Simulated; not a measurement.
**One shape, several levels: SiH2 (SMILES [SiH2])**

Wanted: a comparison of 5 runs (UHF/cc-pVDZ, SVWN5/cc-pVDZ, MP2/cc-pVDZ, UMP2/cc-pVDZ, FCI/3-21G) of SiH2. 

The calculation is run with an electronic-structure code.

61 further runs of the same task are left out: 61 set aside as unsound or not needed.

**Experimental background.**

Silylene is a bent molecule with a singlet ground state, in which silicon keeps a lone pair of largely s character and binds the two hydrogens mainly through its p orbitals, so that the H–Si–H angle lies close to a right angle. Reference works give this angle as 92.5° [1] and, for the effective r₀ structure, 92.1° [4]; the Si–H bond length is given as 0.1516 nm [1].

The compiled rotational constants of the ground vibrational level are A₀ = 8.096 cm⁻¹, B₀ = 7.021 cm⁻¹ and C₀ = 3.700 cm⁻¹ [4]. Zero-point motion lowers them slightly, by roughly 2% or less, from the constants of the static equilibrium geometry.

The lone pair also governs the lowest singlet excitation, Ã ¹B₁ ← X̃¹A₁, which promotes one of its electrons into the empty out-of-plane p orbital. Laser-induced fluorescence in silane or disilane plasmas uses excitation at 580 nm [5]. This wavelength pumps a single vibronic band, and is neither an absorption maximum nor a vertical excitation energy.

For the energy of forming the molecule from the elements, a reference work gives an enthalpy of 273 ± 2 kJ/mol for the singlet at 298 K [3]. Older compiled values are lower: kinetic work is quoted at 243, 248, 254 ± 5 and 256 ± 5 kJ/mol [1], and another compilation gives 245.2 ± 15 kJ/mol at 298 K [2]. Later work supports a value near 273 kJ/mol, which is therefore the one to set beside a calculation. The comparison requires the singlet state, since the triplet lies well above it. As compiled figures, these values suit a general check of structure and energetics better than a fine test of method.

Sources

[1] a printed reference work, on structures and heats of formation of silylenes
[2] a printed reference work, on heats of formation of free radicals
[3] a printed reference work, on enthalpies of formation of free radicals
[4] a printed reference work, on rotational constants and geometry of small molecules
[5] a printed reference work, on laser-induced fluorescence detection of plasma species

This is context; the session makes no direct comparison.

## (1) The structure to begin with

The species is SiH2 (3 atoms), meant as a singlet with charge 0. As SMILES, `[SiH2]`. The H2–Si1 distance was set to 2.288 Å, away from the relaxed value. At this shape a bond of the SMILES string is far longer than usual.

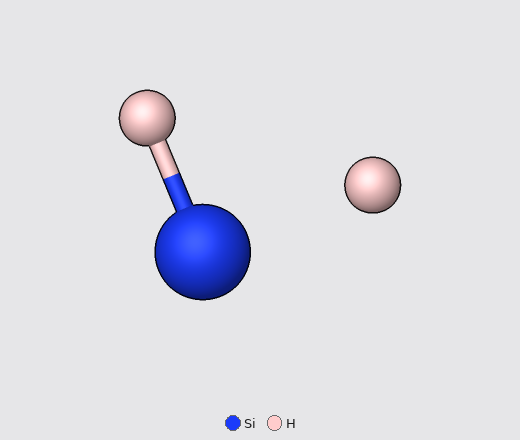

The structure, seen from a chosen angle (silicon blue, hydrogen pink).

## (2) The energy at UHF/cc-pVDZ (run 1)

molecule.yaml reads:

```yaml
crystal:
  periodic: [false, false, false]
  atoms:
    - symbol: Si
      position_ang: [-1.156954, 0.413600, -0.581652]
    - symbol: H
      position_ang: [0.840300, 0.578600, 0.522500]
    - symbol: H
      position_ang: [-1.014854, -1.102200, -0.676952]
basis:
  gaussian: {orbitals: cc-pVDZ}
magnetization: {spin_polarized: true, initial_magnetization: 0}
hamiltonian: {xc: hf}
accuracy: high
```

The run is started by

```sh
$ dft run molecule.yaml --threads 1 --pin off --max-ram 2610MiB --events-out events.jsonl --progress --plain --runs-dir runs
```

Output:

```text
Warning: RAYON_NUM_THREADS=1 ignored (pool sized by the plan → 1); use --threads N
Functional definition: HF
  name "HF"
  exchange = exact_x
  correlation = 0
540 factors; integrals over basis functions are off by at most 3.5e-9 eV
mean field evaluation 1: about -7889.3411 eV, gradient 6.3e0 eV
mean field evaluation 2: about -7889.3420 eV, gradient 6.3e0 eV
mean field evaluation 4: about -7889.8756 eV, gradient 5.3e-1 eV
mean field evaluation 8: about -7889.8812 eV, gradient 8.3e-4 eV
mean field evaluation 16: about -7889.9590 eV, gradient 7.2e-1 eV
mean field evaluation 32: about -7889.9183 eV, gradient 1.0e-1 eV
mean field evaluation 64: about -7889.8810 eV, gradient 6.6e-3 eV
mean field evaluation 96: about -7889.8632 eV, gradient 1.0e0 eV
mean field evaluation 128: about -7883.9359 eV, gradient 1.2e1 eV
mean field evaluation 160: about -7889.8812 eV, gradient 1.4e-3 eV
mean field -7890.03687588 eV, -289.9535071295 hartree, gradient 4.2e-8 eV, S^2 0.566361; 7 other end points of the search recorded, 0 dependent functions left out
reference -7890.03687588 eV, -289.9535071295 hartree; 8, 8 occupied and 20, 20 virtual orbitals, 540 factors
Total energy: -7890.03687588 eV, -289.9535071295 hartree
```

Wall time 0.46 s (1 thread of Arm Neoverse V1, shared host).

## (3) A single-point energy at SVWN5/cc-pVDZ (run 2)

molecule.yaml reads:

```yaml
basis:
  gaussian: {orbitals: cc-pVDZ}
crystal:
  periodic: [false, false, false]
  atoms:
    - {symbol: Si, position_ang: [-1.156954, 0.413600, -0.581652]}
    - {symbol: H, position_ang: [0.840300, 0.578600, 0.522500]}
    - {symbol: H, position_ang: [-1.014854, -1.102200, -0.676952]}
hamiltonian: {xc: {name: SVWN5}}
accuracy: high
```

The run is started by

```sh
$ dft run molecule.yaml --threads 1 --pin off --max-ram 2610MiB --events-out events.jsonl --progress --plain --runs-dir runs
```

Output:

```text
Warning: RAYON_NUM_THREADS=1 ignored (pool sized by the plan → 1); use --threads N
Functional definition: SVWN5
  name "SVWN5"
  exchange = slater_x
  correlation = vwn5_c
540 factors; integrals over basis functions are off by at most 3.5e-9 eV
mean field evaluation 1: about -7873.2621 eV, gradient 1.1e1 eV
mean field evaluation 2: about -7871.5605 eV, gradient 1.8e1 eV
mean field evaluation 4: about -7873.9093 eV, gradient 1.0e0 eV
mean field evaluation 8: about -7873.9100 eV, gradient 1.6e-2 eV
mean field evaluation 16: about -7873.9100 eV, gradient 3.9e-7 eV
mean field evaluation 32: about -7871.3599 eV, gradient 6.1e0 eV
mean field -7873.90996692 eV, -289.3608541563 hartree, gradient 5.5e-8 eV, S^2 0.000000; 3 other end points of the search recorded, 0 dependent functions left out
reference -7873.90996919 eV, -289.3608542400 hartree; 8, 8 occupied and 20, 20 virtual orbitals, 540 factors
Total energy: -7873.90996919 eV, -289.3608542400 hartree
```

It took 0.8 s on 1 thread of Arm Neoverse V1, shared host.

Run 3 isn't shown in full; the table further down has it.

## (4) A single-point energy at UMP2/cc-pVDZ (run 4)

job.yaml reads:

```yaml
crystal:
  periodic: [false, false, false]
  atoms:
    - {symbol: Si, position_ang: [-1.156954, 0.413600, -0.581652]}
    - {symbol: H, position_ang: [0.840300, 0.578600, 0.522500]}
    - {symbol: H, position_ang: [-1.014854, -1.102200, -0.676952]}
basis:
  gaussian: {orbitals: cc-pVDZ}
magnetization: {spin_polarized: true, initial_magnetization: 0}
correlation: {method: mp2, frozen_orbitals: {H: 0, Si: 5}}
accuracy: high
```

The run is started by

```sh
$ dft run job.yaml --threads 1 --pin off --max-ram 2610MiB --events-out events.jsonl --progress --plain --runs-dir runs
```

Output, cut to the lines that bear on the results:

```text
Warning: RAYON_NUM_THREADS=1 ignored (pool sized by the plan → 1); use --threads N
[... 2 set-up lines as earlier in the session ...]
[...]
540 factors; integrals over basis functions are off by at most 3.5e-9 eV
[...]
mean field -7890.03687588 eV, -289.9535071295 hartree, gradient 4.2e-8 eV, S^2 0.566361; 12 other end points of the search recorded, 0 dependent functions left out
5 core orbitals not correlated: weight in the atoms' cores, before any rotation towards them, 1.000 or more for the frozen orbitals, at most 0.000 for the correlated occupied ones
reference -7890.03687588 eV, -289.9535071295 hartree; 3, 3 occupied and 20, 20 virtual orbitals, 540 factors
second order -2.03799257 eV of doubles, -0.00000000 eV of singles
Total energy: -7892.07486845 eV, -290.0284019749 hartree
```

Run time: 0.5 s. Hardware: 1 thread of Arm Neoverse V1, shared host.

## (5) The energy at FCI/3-21G (run 5)

job.yaml reads:

```yaml
crystal:
  periodic: [false, false, false]
  atoms:
    - {symbol: Si, position_ang: [-1.156954, 0.413600, -0.581652]}
    - {symbol: H, position_ang: [0.840300, 0.578600, 0.522500]}
    - {symbol: H, position_ang: [-1.014854, -1.102200, -0.676952]}
basis:
  gaussian: {orbitals: 3-21G.json}
accuracy: high
correlation: {method: fci, frozen_orbitals: {H: 0, Si: 5}}
```

The basis set 3-21G is read from a file made from the Basis Set Exchange's data (not shown).

The run is started by

```sh
$ dft run job.yaml --threads 1 --pin off --max-ram 2610MiB --events-out events.jsonl --progress --plain --runs-dir runs
```

Output:

```text
Warning: RAYON_NUM_THREADS=1 ignored (pool sized by the plan → 1); use --threads N
[... 4 set-up lines as earlier in the session ...]
325 factors; integrals over basis functions are off by at most 2.9e-9 eV
mean field evaluation 1: about -7847.8799 eV, gradient 7.6e0 eV
mean field evaluation 2: about -7847.8794 eV, gradient 7.6e0 eV
mean field evaluation 4: about -7848.2827 eV, gradient 5.5e-1 eV
mean field evaluation 8: about -7848.2861 eV, gradient 4.6e-4 eV
mean field -7848.28610565 eV, -288.4191946232 hartree, gradient 2.7e-8 eV, S^2 0.000000; 0 other end points of the search recorded, 0 dependent functions left out; unrestricted orbitals would lower it
mean field evaluation 16: about -7848.4634 eV, gradient 3.3e-1 eV
5 core orbitals not correlated: weight in the atoms' cores, before any rotation towards them, 1.000 or more for the frozen orbitals, at most 0.000 for the correlated occupied ones
reference -7848.28610565 eV, -288.4191946232 hartree; 3, 3 occupied and 9, 9 virtual orbitals, 325 factors
state -7850.60033461 eV, -288.5042409689 hartree
Total energy: -7850.60033461 eV, -288.5042409689 hartree
```

It took 0.55 s on 1 thread of Arm Neoverse V1, shared host.

## (6) All runs side by side

```
run          level  frozen core orbitals  energy (Eh)  wall time
  1    UHF/cc-pVDZ                     –  -289.953507     0.46 s
  2  SVWN5/cc-pVDZ                     –  -289.360854      0.8 s
  3    MP2/cc-pVDZ                     5  -290.039394     0.22 s
  4   UMP2/cc-pVDZ                     5  -290.028402      0.5 s
  5      FCI/3-21G                     5  -288.504241     0.55 s
```

## (7) Summary of results

```
                                          quantity          value
                               run 5: total energy  -288.50424 Eh
run 5: correlation energy (5 core orbitals frozen)      -85.0 mEh
```

Below the UHF energy at the same shape and in the same basis (cc-pVDZ): MP2 -85.9 mEh; UMP2 -74.9 mEh. Some of these start from another determinant than that one, so these aren't their correlation energies. In run 3 the log says that unrestricted orbitals would lower the reference, so the values rest on an unstable closed-shell determinant (other closed-shell runs at this shape may share the fault). Spin contamination of the reference: run 1 ⟨S²⟩ = 0.57, run 4 ⟨S²⟩ = 0.57. All runs together took 2.5 s, the longest 0.8 s.
